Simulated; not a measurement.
# GeH3F (fluorogermane): levels of theory compared

We compute a comparison of 6 runs (HF/STO-3G, HF/def2-SVP, PBE0/def2-SVP, CCSDT(Q)/pcseg-0, CCSD(T)/3-21G, CCSD(T)/6-311G**) of GeH3F (fluorogermane). 

The calculation is run with an electronic-structure code.

4 further runs of the same task are left out: 1 that didn't finish, 3 set aside as unsound or not needed.

**Experimental background.**

Vibrational spectroscopy of the gas gives all six fundamentals of this C₃ᵥ molecule, here as compiled values. The Ge–H stretches lie at 2120.6 cm⁻¹ (ν₁, a₁) and 2131.8 cm⁻¹ (ν₄, e) [1]. The GeH₃ deformations follow at 859.0 cm⁻¹ (ν₂, a₁) and 874.2 cm⁻¹ (ν₅, e), the Ge–F stretch at 689.1 cm⁻¹ (ν₃, a₁) and the GeH₃ rock at 642.5 cm⁻¹ (ν₆, e) [1]. These are observed fundamentals, so they include anharmonicity. It matters most for the Ge–H stretches, where harmonic wavenumbers lie higher by very roughly 70 cm⁻¹.

Microwave and infrared spectroscopy together give a Ge–F bond length of 1.732 Å in the gas, also a compiled value [2]. Zero-point motion generally makes a bond length derived from rotational constants slightly longer than the equilibrium one, here by perhaps a few thousandths of an ångström.

Photoelectron spectroscopy of the gas gives a compiled vertical ionisation energy of 12.3 eV for the 2e orbital [3]. The label counts valence orbitals only, since an all-electron numbering would also include e orbitals of the germanium core. The matching calculated quantity is the energy difference between cation and neutral molecule, both at the neutral geometry; an adiabatic value would also include the relaxation of the cation.

Sources

[1] a printed reference work, on vibrational frequencies of small polyatomic molecules
[2] a printed reference work, on gas-phase molecular structures, bond lengths and angles
[3] a printed reference work, on photoelectron ionization energies of small inorganic molecules

This is context; the session makes no direct comparison.

### 1 The structure to begin with

GeH3F: 5 atoms, total charge 0, spin state singlet. SMILES: `[F][GeH3]`. Geometry: relaxed at PBE0-D4/def2-TZVP.

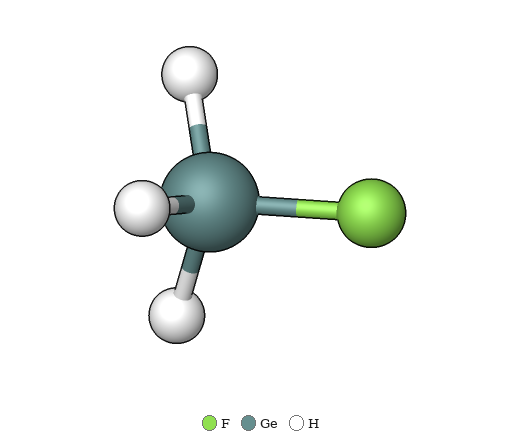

Viewed from a chosen angle; fluorine green, germanium teal, hydrogen white.

### 2 Energy and forces at HF/STO-3G (run 1)

job.yaml

```yaml
crystal:
  periodic: [false, false, false]
  atoms:
    - {symbol: F, position_ang: [-1.046500, 0.474300, 1.162200]}
    - {symbol: Ge, position_ang: [0.068200, -0.041600, -0.072800]}
    - {symbol: H, position_ang: [1.331000, -0.512000, 0.658600]}
    - {symbol: H, position_ang: [-0.627800, -1.178000, -0.831200]}
    - {symbol: H, position_ang: [0.325100, 1.183600, -0.958100]}
basis:
  gaussian:
    orbitals: STO-3G
magnetization:
  spin_polarized: false
hamiltonian:
  xc: hf
accuracy: high
output: {forces: true, orbitals: {seedname: orbitals}}
```

Started as:

```
$ dft run job.yaml --threads 1 --pin off --max-ram 2610MiB --events-out events.jsonl --progress --plain --runs-dir runs
```

The log of the run:

```text
Warning: RAYON_NUM_THREADS=1 ignored (pool sized by the plan → 1); use --threads N
Functional definition: HF
  name "HF"
  exchange = exact_x
  correlation = 0
388 factors; integrals over basis functions are off by at most 2.2e-8 eV
mean field evaluation 1: about -58544.7809 eV, gradient 1.6e1 eV
mean field evaluation 2: about -58544.8117 eV, gradient 1.6e1 eV
mean field evaluation 4: about -58546.2913 eV, gradient 1.3e0 eV
mean field evaluation 8: about -58546.3025 eV, gradient 4.6e-6 eV
mean field -58546.30249440 eV, -2151.5369325600 hartree, gradient 6.0e-8 eV, S^2 0.000000; 0 other end points of the search recorded, 0 dependent functions left out
the calculation of the forces begins
reference -58546.30249440 eV, -2151.5369325600 hartree; 22, 22 occupied and 4, 4 virtual orbitals, 388 factors
Total energy: -58546.30249440 eV, -2151.5369325600 hartree
Atom 0 at    -1.046500     0.474300     1.162200 Å, force     0.739155    -0.341508    -0.819259 eV/Å
Atom 1 at     0.068200    -0.041600    -0.072800 Å, force    -0.065715     0.028287     0.073765 eV/Å
Atom 2 at     1.331000    -0.512000     0.658600 Å, force    -1.522618     0.555301    -1.112018 eV/Å
Atom 3 at    -0.627800    -1.178000    -0.831200 Å, force     1.050843     1.430800     0.845187 eV/Å
Atom 4 at     0.325100     1.183600    -0.958100 Å, force    -0.201664    -1.672880     1.012324 eV/Å
Dipole moment:     0.185883    -0.085924    -0.206036 e Å
```

Wall time 0.3 s (1 thread of Arm Neoverse V2, shared host).

### 3 Energy and forces at HF/def2-SVP (run 2)

in.yaml

```yaml
crystal:
  periodic: [false, false, false]
  atoms:
    - {symbol: F, position_ang: [-1.046500, 0.474300, 1.162200]}
    - {symbol: Ge, position_ang: [0.068200, -0.041600, -0.072800]}
    - {symbol: H, position_ang: [1.331000, -0.512000, 0.658600]}
    - {symbol: H, position_ang: [-0.627800, -1.178000, -0.831200]}
    - {symbol: H, position_ang: [0.325100, 1.183600, -0.958100]}
basis:
  gaussian: {orbitals: def2-SVP}
hamiltonian: {xc: hf}
accuracy: high
output: {forces: true, orbitals: {seedname: orbitals}}
```

Started as:

```
$ dft run in.yaml --threads 1 --pin off --max-ram 2610MiB --events-out events.jsonl --progress --plain --runs-dir runs
```

The log of the run, shortened:

```text
Warning: RAYON_NUM_THREADS=1 ignored (pool sized by the plan → 1); use --threads N
[... 2 set-up lines as earlier in the session ...]
[...]
1231 factors; integrals over basis functions are off by at most 4.6e-9 eV
[...]
mean field -59218.20063957 eV, -2176.2287339662 hartree, gradient 8.9e-8 eV, S^2 0.000000; 0 other end points of the search recorded, 0 dependent functions left out
[...]
reference -59218.20063957 eV, -2176.2287339662 hartree; 22, 22 occupied and 39, 39 virtual orbitals, 1231 factors
Total energy: -59218.20063957 eV, -2176.2287339662 hartree
Atom 0 at    -1.046500     0.474300     1.162200 Å, force     0.229757    -0.105787    -0.254876 eV/Å
Atom 1 at     0.068200    -0.041600    -0.072800 Å, force    -0.193686     0.087802     0.215042 eV/Å
Atom 2 at     1.331000    -0.512000     0.658600 Å, force    -0.106941     0.038962    -0.086473 eV/Å
Atom 3 at    -0.627800    -1.178000    -0.831200 Å, force     0.081597     0.103647     0.056894 eV/Å
Atom 4 at     0.325100     1.183600    -0.958100 Å, force    -0.010727    -0.124625     0.069412 eV/Å
Dipole moment:     0.332714    -0.153866    -0.368707 e Å
```

It took 1.2 s on 1 thread of Arm Neoverse V2, shared host.

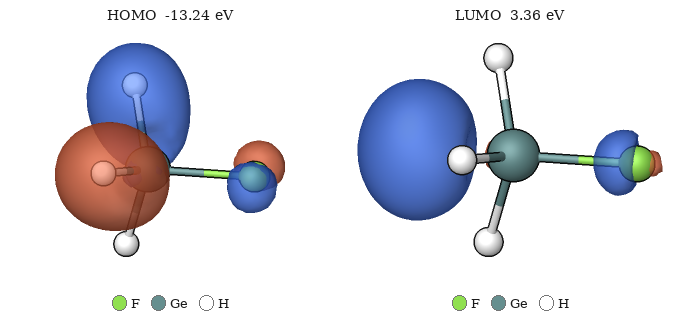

Frontier orbitals of this run, surfaces at ±0.2 Å^-3/2.

Runs 3 to 5 aren't shown in full; the table further down has their settings and results.

### 4 Energy and gradient at CCSD(T)/6-311G(d,p) (run 6)

molecule.yaml

```yaml
crystal:
  periodic: [false, false, false]
  atoms:
    - {symbol: F, position_ang: [-1.046500, 0.474300, 1.162200]}
    - {symbol: Ge, position_ang: [0.068200, -0.041600, -0.072800]}
    - {symbol: H, position_ang: [1.331000, -0.512000, 0.658600]}
    - {symbol: H, position_ang: [-0.627800, -1.178000, -0.831200]}
    - {symbol: H, position_ang: [0.325100, 1.183600, -0.958100]}
basis:
  gaussian:
    orbitals: 6-311G_st__st_.json
accuracy: high
correlation:
  method: ccsd_t
  frozen_orbitals: {F: 1, Ge: 9, H: 0}
output: {forces: true, orbitals: {seedname: orbitals}}
scf:
  omitted_lower_state_checks: [cluster_reference, increment]
```

The basis set 6-311G** is read from a file made from the Basis Set Exchange's data (not shown).

Started as:

```
$ dft run molecule.yaml --threads 1 --pin off --max-ram 2610MiB --events-out events.jsonl --progress --plain --runs-dir runs
```

The log of the run, shortened:

```text
Warning: RAYON_NUM_THREADS=1 ignored (pool sized by the plan → 1); use --threads N
[... 2 set-up lines as earlier in the session ...]
[...]
1461 factors; integrals over basis functions are off by at most 5.1e-9 eV
[...]
mean field -59227.12840676 eV, -2176.5568233588 hartree, gradient 7.5e-9 eV, S^2 0.000000; 0 other end points of the search recorded, 0 dependent functions left out
10 core orbitals not correlated: weight in the atoms' cores, before any rotation towards them, 1.000 or more for the frozen orbitals, at most 0.000 for the correlated occupied ones
reference -59227.12840676 eV, -2176.5568233588 hartree; 12, 12 occupied and 58, 58 virtual orbitals, 1461 factors
second order -12.67136745 eV of doubles, -0.00000000 eV of singles
cycle   1  -12.44305199 eV  change    2.3e-1 eV  update   8.7e-2
[...]
cycle  19  -12.91096733 eV  change    1.2e-9 eV  update   2.1e-9
perturbative correction -0.30982851 eV, -0.0113859879 hartree
[...]
Total energy: -59240.34920260 eV, -2177.0426786448 hartree
Atom 0 at    -1.046500     0.474300     1.162200 Å, force    -0.156583     0.072948     0.173205 eV/Å
Atom 1 at     0.068200    -0.041600    -0.072800 Å, force     0.198310    -0.093428    -0.219345 eV/Å
Atom 2 at     1.331000    -0.512000     0.658600 Å, force    -0.161911     0.058204    -0.139945 eV/Å
Atom 3 at    -0.627800    -1.178000    -0.831200 Å, force     0.131794     0.158574     0.083417 eV/Å
Atom 4 at     0.325100     1.183600    -0.958100 Å, force    -0.011609    -0.196298     0.102669 eV/Å
Dipole moment:     0.296378    -0.137065    -0.328438 e Å
Checks for a lower state left out: cluster_reference, increment
```

It took 33 s on 1 thread of Arm Neoverse V2, shared host; peak memory 0.5 GiB.

### 5 The series

```csv
run,level,frozen core orbitals,energy (Eh),dipole moment (D),HOMO energy (eV),LUMO energy (eV),wall time
1,HF/STO-3G,–,-2151.536933,1.40,-10.27,11.95,0.3 s
2,HF/def2-SVP,–,-2176.228734,2.50,-13.24,3.36,1.2 s
3,PBE0/def2-SVP,–,-2177.962713,2.13,-9.56,0.11,3.3 s
4,CCSDT(Q)/pcseg-0,10,-2173.818582,2.45,-13.33,3.55,86 s
5,CCSD(T)/3-21G,10,-2166.196862,2.15,-13.04,3.66,1.4 s
6,CCSD(T)/6-311G**,10,-2177.042679,2.22,-13.25,2.58,33 s
```

### 6 Summary of results

```
                                           quantity           value
                                run 6: total energy  -2177.04268 Eh
          run 6: dipole moment (correlated density)          2.22 D
         run 6: HOMO energy (Hartree–Fock orbitals)       -13.25 eV
         run 6: LUMO energy (Hartree–Fock orbitals)         2.58 eV
       run 6: HOMO–LUMO gap (Hartree–Fock orbitals)        15.83 eV
run 6: correlation energy (10 core orbitals frozen)      -485.9 mEh
                              run 6: (T) correction      -11.39 mEh
                               run 6: T1 diagnostic           0.011
                    run 6: largest force on an atom      0.310 eV/Å
```

**Reading.** The dipole moment (its size) runs from 1.40 D (HF/STO-3G) to 2.50 D (HF/def2-SVP). Over runs 1, 2, 3 the HOMO–LUMO gap runs from 9.67 eV (PBE0/def2-SVP) to 22.22 eV (HF/STO-3G). The two ends differ in method and basis. In run 1 the basis is minimal, so the values are rough. All runs together took 2.1 min, the longest 86 s.
